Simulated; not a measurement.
# MP2/STO-3G run of CH6Si (methylsilane)

What is the energy change on altering one bond length of CH6Si (methylsilane) at MP2/STO-3G? 

The results are computed with an electronic-structure code.

47 further runs of the same task are left out: 1 that didn't finish, 46 set aside as unsound or not needed.

**What is known from experiment.**

Methylsilane is a symmetric rotor whose threefold axis runs along the C–Si bond. A compilation of rotational spectroscopy gives the rotational constant B, perpendicular to that axis, as 10968.96 MHz [5]. The compiled C–Si bond length is 1.867 Å [4], and the compiled electric dipole moment of the gas-phase molecule is 0.735 D [1].

The gas-phase heat of formation from the elements is listed as −8.0 kcal/mol, a compiled experimental value [3]. For breaking one Si–H bond to give CH₃SiH₂ and H, a reference work lists an enthalpy of 374.9 kJ/mol at 298 K [6]; this is an older value, and later work puts it higher. Zero-point energy, only partly offset by thermal terms, places this enthalpy roughly 20 kJ/mol below the static bond energy.

Fragmentation on ionization was studied in the gas phase by electron impact with the retarding potential difference method. The compiled appearance energies are 11.45 ± 0.05 eV for CH₄Si⁺, formed with loss of H₂, 11.80 ± 0.05 eV for CH₅Si⁺, formed with loss of H, and 14.05 ± 0.05 eV for CH₃Si⁺, formed with loss of H₂ and H [2]. Among these three channels, loss of H₂ thus opens first, 0.35 eV below loss of a hydrogen atom. These energies are onsets of ion formation, not adiabatic reaction energies.

Sources

[1] a printed reference work, on gas-phase electric dipole moments of small molecules
[2] a printed reference work, on ionization and appearance potentials of silicon compounds
[3] a printed reference work, on calculated and experimental heats of formation of molecules
[4] a printed reference work, on pi bonding and geometry of small molecules
[5] a printed reference work, on rotational energy levels of symmetric rotor molecules
[6] a printed reference work, on bond dissociation energies of polyatomic molecules

This is context; the session makes no direct comparison.

## Step 1: The structure to begin with

CH6Si: 8 atoms, total charge 0, spin state singlet. As SMILES, `C[SiH3]`. Geometry: relaxed at PBE0-D4/def2-TZVP.

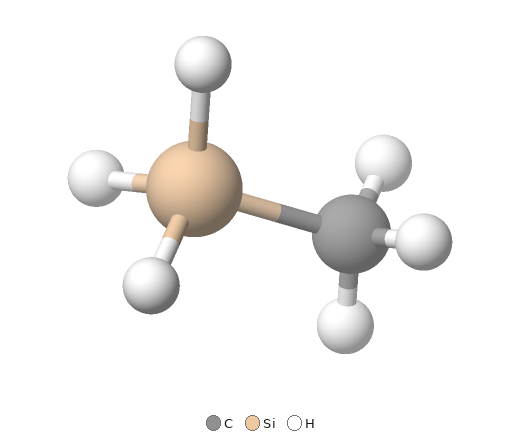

Viewed from a chosen angle; carbon grey, silicon light orange, hydrogen white.

## Step 2: A single-point energy at MP2/STO-3G

Input file molecule.yaml:

```yaml
crystal:
  periodic: [false, false, false]
  atoms:
    - symbol: C
      position_ang: [-0.181500, 0.239740, -0.940300]
    - symbol: Si
      position_ang: [0.162420, -0.214550, 0.841500]
    - symbol: H
      position_ang: [-1.240470, 0.112510, -1.175580]
    - symbol: H
      position_ang: [0.395470, -0.391420, -1.619800]
    - symbol: H
      position_ang: [0.086600, 1.280720, -1.133860]
    - symbol: H
      position_ang: [-0.624960, 0.646220, 1.765390]
    - symbol: H
      position_ang: [1.605560, -0.040010, 1.159870]
    - symbol: H
      position_ang: [-0.203110, -1.633210, 1.102780]
basis:
  gaussian:
    orbitals: STO-3G
accuracy: high
correlation:
  method: mp2
  frozen_orbitals: {C: 1, H: 0, Si: 5}
```

The run is started by

```sh
$ dft run molecule.yaml --threads 1 --pin off --max-ram 3480MiB --events-out events.jsonl --progress --plain --runs-dir runs
```

The program printed:

```text
Warning: RAYON_NUM_THREADS=1 ignored (pool sized by the plan → 1); use --threads N
Functional definition: HF
  name "HF"
  exchange = exact_x
  correlation = 0
361 factors; integrals over basis functions are off by at most 5.4e-9 eV
mean field evaluation 1: about -8884.2731 eV, gradient 8.8e0 eV
mean field evaluation 2: about -8884.3138 eV, gradient 8.7e0 eV
mean field evaluation 4: about -8884.6502 eV, gradient 2.6e-1 eV
mean field evaluation 8: about -8884.6501 eV, gradient 4.2e-7 eV
mean field -8884.65008477 eV, -326.5048683833 hartree, gradient 3.6e-8 eV, S^2 0.000000; 0 other end points of the search recorded, 0 dependent functions left out
6 core orbitals not correlated: weight in the atoms' cores, before any rotation towards them, 1.000 or more for the frozen orbitals, at most 0.000 for the correlated occupied ones
reference -8884.65008477 eV, -326.5048683833 hartree; 7, 7 occupied and 7, 7 virtual orbitals, 361 factors
second order -2.62925613 eV of doubles, -0.00000000 eV of singles
Total energy: -8887.27934091 eV, -326.6014917640 hartree
```

Wall time 0.1 s (1 thread of Arm Neoverse V2, shared host).

## Step 3: The distorted shape

Input file in.yaml:

```yaml
crystal:
  periodic: [false, false, false]
  atoms:
    - {symbol: C, position_ang: [-0.248526, -0.020508, -0.891909]}
    - {symbol: Si, position_ang: [0.095394, -0.474798, 0.889891]}
    - {symbol: H, position_ang: [-1.307496, -0.147738, -1.127189]}
    - {symbol: H, position_ang: [0.328444, -0.651668, -1.571409]}
    - {symbol: H, position_ang: [0.086600, 1.280720, -1.133860]}
    - {symbol: H, position_ang: [-0.691986, 0.385972, 1.813781]}
    - {symbol: H, position_ang: [1.538534, -0.300258, 1.208261]}
    - {symbol: H, position_ang: [-0.270136, -1.893458, 1.151171]}
basis:
  gaussian: {orbitals: STO-3G}
accuracy: high
correlation: {method: mp2, frozen_orbitals: {C: 1, H: 0, Si: 5}}
```

The run is started by

```sh
$ dft run in.yaml --threads 1 --pin off --max-ram 3480MiB --events-out events.jsonl --progress --plain --runs-dir runs
```

The program printed:

```text
Warning: RAYON_NUM_THREADS=1 ignored (pool sized by the plan → 1); use --threads N
[... 4 set-up lines as earlier in the session ...]
361 factors; integrals over basis functions are off by at most 1.0e-8 eV
mean field evaluation 1: about -8882.9903 eV, gradient 9.2e0 eV
mean field evaluation 2: about -8883.0239 eV, gradient 9.1e0 eV
mean field evaluation 4: about -8883.4122 eV, gradient 5.0e-1 eV
mean field evaluation 8: about -8883.4128 eV, gradient 5.1e-7 eV
mean field -8883.41284166 eV, -326.4594005374 hartree, gradient 3.9e-8 eV, S^2 0.000000; 0 other end points of the search recorded, 0 dependent functions left out
6 core orbitals not correlated: weight in the atoms' cores, before any rotation towards them, 1.000 or more for the frozen orbitals, at most 0.000 for the correlated occupied ones
reference -8883.41284166 eV, -326.4594005374 hartree; 7, 7 occupied and 7, 7 virtual orbitals, 361 factors
second order -2.88453388 eV of doubles, -0.00000000 eV of singles
Total energy: -8886.29737554 eV, -326.5654052023 hartree
```

Run time: 0.1 s. Hardware: 1 thread of Arm Neoverse V2, shared host.

## Step 4: What came out

Level: MP2/STO-3G, 6 core orbitals frozen.

```
                                                         quantity          value
                                        first shape: total energy  -326.60149 Eh
         first shape: correlation energy (6 core orbitals frozen)      -96.6 mEh
                                    distorted shape: total energy  -326.56541 Eh
     distorted shape: correlation energy (6 core orbitals frozen)     -106.0 mEh
energy change with the C1–H5 bond stretched from 1.092 to 1.365 Å       0.982 eV
```

With the C1–H5 bond stretched from 1.092 to 1.365 Å the energy rises by 0.98 eV (94.7 kJ/mol). The first shape isn't relaxed at this level, so the change isn't measured from a minimum. The minimal basis adds a large error of its own.
